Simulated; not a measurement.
# triplet SiH4 at 4 levels

Wanted: a comparison of 4 runs (UHF/3-21G, U-r2SCAN/cc-pVTZ, U-wB97M-V/cc-pVTZ, UCCSD(T)/cc-pVTZ) of triplet SiH4. 

The results are computed with an electronic-structure code.

34 further runs of the same task are left out: 34 set aside as unsound or not needed.

**Experimental background.**

All values here are for the gas-phase molecule and come from reference works, so they suit general comparison rather than fine tests. The Si–H bond length is given as 1.480 ± 0.005 Å [3], with 1.479 Å [1] and 1.481 Å [2] beside it.

The vibrational fundamentals include the symmetric stretch ν₁ (a₁) at 2187.0 cm⁻¹, the antisymmetric stretch ν₃ (t₂) at 2190.6 cm⁻¹ and the bend ν₄ (t₂) at 914.2 cm⁻¹ [7]. Anharmonicity puts the observed stretches roughly 80 cm⁻¹ below harmonic frequencies, far more than the gap between the two.

The standard enthalpy of formation of the gas is 34.3 kJ/mol [4]; another compilation gives 8.2 kcal/mol at 298.15 K [6], which is the same value within rounding. Relative to a static reaction energy from solid silicon and H₂, zero-point motion raises the enthalpy by about 20 kJ/mol, and thermal terms at room temperature lower it by about 10 kJ/mol.

The first ionisation energy is 11.00 ± 0.02 eV [10]. This corresponds to the adiabatic threshold; vertical ionisation lies more than 1 eV higher, because the cation distorts strongly from the tetrahedral shape.

For the Si 2p core level, Rydberg series limits in soft X-ray absorption lie at 107.2 eV (2p₃/₂) and 107.8 eV (2p₁/₂) [9]. The difference of 0.6 eV is the spin-orbit splitting. Photoelectron spectroscopy gives a Si 2p binding energy of 107.1 eV [12], slightly below both limits.

Gas-kinetic measurements give Arrhenius activation energies for hydrogen abstraction. For attack by CF₃ they are 4.9 kcal/mol with SiH₄ and 6.0 kcal/mol with SiD₄; for CH₃ they are 6.9 and 8.2 kcal/mol [8]. Deuteration thus raises the activation energy by 1.1 and 1.3 kcal/mol, in the direction expected from the lower zero-point energy of the Si–D bond. These are fitted rate parameters, not classical barrier heights.

The remaining values are less secure. The bend ν₂ (e) is listed at 974.6 cm⁻¹ [7], a little above the usual value of about 970 cm⁻¹. Stretching frequencies of 2180 cm⁻¹ (symmetric) and 2183 cm⁻¹ (antisymmetric) [1] are old and several cm⁻¹ too low. A formation enthalpy of 30.54 kJ/mol [5] is likewise an older figure, below the now usual 34 kJ/mol. The average dipole polarizability of 5.44 × 10⁻²⁴ cm³ [11] is unusually high, the usual value being about 4.8 × 10⁻²⁴ cm³.

Sources

[1] a printed reference work, on XH stretching frequencies of simple hydrides
[2] a printed reference work, on equilibrium geometries of small hydride molecules
[3] a printed reference work, on bond lengths and angles of inorganic molecules
[4] a printed reference work, on standard thermodynamic data of inorganic substances
[5] a printed reference work, on standard thermochemical data of inorganic and organic substances
[6] a printed reference work, on standard thermochemical properties of inorganic compounds
[7] a printed reference work, on vibrational frequencies of small polyatomic molecules
[8] a printed reference work, on gas-phase hydrogen abstraction by radicals from silanes
[9] a printed reference work, on synchrotron absorption and photoionization spectroscopy of molecules
[10] a printed reference work, on ionisation energies of gas-phase atoms and small molecules
[11] a printed reference work, on average electric dipole polarizabilities of molecules
[12] a printed reference work, on core-level binding energies from photoelectron spectroscopy

This is context; the session makes no direct comparison.

## (1) The system as given

SiH4 has 5 atoms, charge 0, and is taken as a triplet. SMILES of the parent species: `[SiH4]`. Geometry: relaxed at PBE0-D4/def2-TZVP. That shape belongs to the parent species and isn't relaxed for this state.

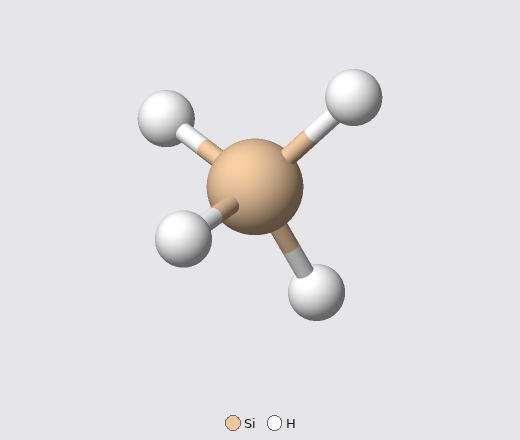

The structure, seen from a chosen angle (silicon light orange, hydrogen white).

## (2) The energy at UHF/3-21G (run 1)

job.yaml

```yaml
crystal:
  periodic: [false, false, false]
  atoms:
    - symbol: Si
      position_ang: [-0.000000, 0.000000, -0.000100]
    - symbol: H
      position_ang: [0.967600, -0.688400, 0.890900]
    - symbol: H
      position_ang: [-1.331000, 0.044900, 0.656000]
    - symbol: H
      position_ang: [-0.105100, -0.740300, -1.282600]
    - symbol: H
      position_ang: [0.468500, 1.383800, -0.264200]
basis:
  gaussian: {orbitals: 3-21G.json}
magnetization: {spin_polarized: true, initial_magnetization: 2}
hamiltonian: {xc: hf}
accuracy: high
output: {orbitals: {seedname: orbitals}}
```

The basis set 3-21G is read from a file made from the Basis Set Exchange's data (not shown).

The run is started by

```bash
$ dft run job.yaml --threads 1 --pin off --max-ram 3480MiB --events-out events.jsonl --progress --plain --runs-dir runs
```

Output:

```text
Warning: RAYON_NUM_THREADS=1 ignored (pool sized by the plan → 1); use --threads N
Functional definition: HF
  name "HF"
  exchange = exact_x
  correlation = 0
426 factors; integrals over basis functions are off by at most 2.7e-9 eV
mean field evaluation 1: about -7871.8992 eV, gradient 7.6e0 eV
mean field evaluation 2: about -7871.9065 eV, gradient 7.6e0 eV
mean field evaluation 4: about -7872.7223 eV, gradient 1.7e0 eV
mean field evaluation 8: about -7872.8632 eV, gradient 1.2e0 eV
mean field evaluation 16: about -7873.7007 eV, gradient 5.3e-5 eV
mean field evaluation 32: about -7872.6100 eV, gradient 7.2e-1 eV
mean field evaluation 64: about -7873.6996 eV, gradient 5.8e-5 eV
mean field evaluation 96: about -7873.7005 eV, gradient 1.3e-1 eV
mean field evaluation 128: about -7873.2781 eV, gradient 5.7e-1 eV
mean field evaluation 160: about -7872.3930 eV, gradient 1.4e0 eV
mean field evaluation 192: about -7873.2840 eV, gradient 1.0e-6 eV
mean field -7873.70069759 eV, -289.3531636503 hartree, gradient 2.7e-8 eV, S^2 2.004025; 6 other end points of the search recorded, 0 dependent functions left out
reference -7873.70069759 eV, -289.3531636503 hartree; 10, 8 occupied and 11, 13 virtual orbitals, 426 factors
Total energy: -7873.70069759 eV, -289.3531636503 hartree
```

Wall time 0.32 s (1 thread of Arm Neoverse V1, shared host).

## (3) A single-point energy at U-r2SCAN/cc-pVTZ (run 2)

input.yaml

```yaml
crystal:
  periodic: [false, false, false]
  atoms:
    - {symbol: Si, position_ang: [-0.000000, 0.000000, -0.000100]}
    - {symbol: H, position_ang: [0.967600, -0.688400, 0.890900]}
    - {symbol: H, position_ang: [-1.331000, 0.044900, 0.656000]}
    - {symbol: H, position_ang: [-0.105100, -0.740300, -1.282600]}
    - {symbol: H, position_ang: [0.468500, 1.383800, -0.264200]}
basis:
  gaussian: {orbitals: cc-pVTZ}
magnetization: {spin_polarized: true, initial_magnetization: 2}
hamiltonian: {xc: r2scan}
accuracy: high
output: {orbitals: {seedname: orbitals}}
```

The run is started by

```bash
$ dft run input.yaml --threads 1 --pin off --max-ram 3480MiB --events-out events.jsonl --progress --plain --runs-dir runs
```

Output, shortened:

```text
Warning: RAYON_NUM_THREADS=1 ignored (pool sized by the plan → 1); use --threads N
Functional definition: r2SCAN
  name "r2SCAN"
[...]
1521 factors; integrals over basis functions are off by at most 3.1e-9 eV
[...]
mean field -7933.39325725 eV, -291.5468247568 hartree, gradient 1.7e-8 eV, S^2 2.002826; 20 other end points of the search recorded, 0 dependent functions left out
reference -7933.39325984 eV, -291.5468248521 hartree; 10, 8 occupied and 80, 82 virtual orbitals, 1521 factors
Total energy: -7933.39325984 eV, -291.5468248521 hartree
```

Run time: 1.9 min. Hardware: 1 thread of Arm Neoverse V1, shared host; peak memory 0.31 GiB.

Run 3 isn't shown in full; the table further down has it.

## (4) A single-point energy at UCCSD(T)/cc-pVTZ (run 4)

job.yaml

```yaml
basis:
  gaussian: {orbitals: cc-pVTZ}
crystal:
  periodic: [false, false, false]
  atoms:
    - {symbol: Si, position_ang: [-0.000000, 0.000000, -0.000100]}
    - {symbol: H, position_ang: [0.967600, -0.688400, 0.890900]}
    - {symbol: H, position_ang: [-1.331000, 0.044900, 0.656000]}
    - {symbol: H, position_ang: [-0.105100, -0.740300, -1.282600]}
    - {symbol: H, position_ang: [0.468500, 1.383800, -0.264200]}
magnetization: {spin_polarized: true, initial_magnetization: 2}
correlation: {method: ccsd_t, frozen_orbitals: {H: 0, Si: 5}}
accuracy: high
scf: {omitted_lower_state_checks: [cluster_reference, increment]}
```

The run is started by

```bash
$ dft run job.yaml --threads 1 --pin off --max-ram 3480MiB --events-out events.jsonl --progress --plain --runs-dir runs
```

Output:

```text
Warning: RAYON_NUM_THREADS=1 ignored (pool sized by the plan → 1); use --threads N
[... 21 lines left out ...]
5 core orbitals not correlated: weight in the atoms' cores, before any rotation towards them, 1.000 or more for the frozen orbitals, at most 0.000 for the correlated occupied ones
[... 49 lines left out ...]
Total energy: -7921.48459230 eV, -291.1091893918 hartree
Checks for a lower state left out: cluster_reference, increment
```

It took 38 s on 1 thread of Arm Neoverse V1, shared host; peak memory 0.92 GiB.

## (5) All runs side by side

| run | level | frozen core orbitals | energy (Eh) | HOMO energy (eV) | ⟨S²⟩ | wall time |
| --- | --- | --- | --- | --- | --- | --- |
| 1 | UHF/3-21G | – | -289.353164 | -3.43 | 2.004 | 0.32 s |
| 2 | U-r2SCAN/cc-pVTZ | – | -291.546825 | -1.25 | 2.003 | 1.9 min |
| 3 | U-wB97M-V/cc-pVTZ | – | -291.521815 | -3.52 | 2.001 | 77 s |
| 4 | UCCSD(T)/cc-pVTZ | 5 | -291.109189 | – | 2.005 | 38 s |

## (6) Results

| quantity | value |
| --- | --- |
| run 4: total energy | -291.10919 Eh |
| run 4: correlation energy (5 core orbitals frozen) | -171.3 mEh |
| run 4: (T) correction | -6.10 mEh |
| run 4: ⟨S²⟩ of the reference determinant | 2.005 |
| run 4: T1 diagnostic | 0.027 |

In words: Totals of different functionals can't be ranked against each other. All runs together took 3.8 min, the longest 1.9 min.
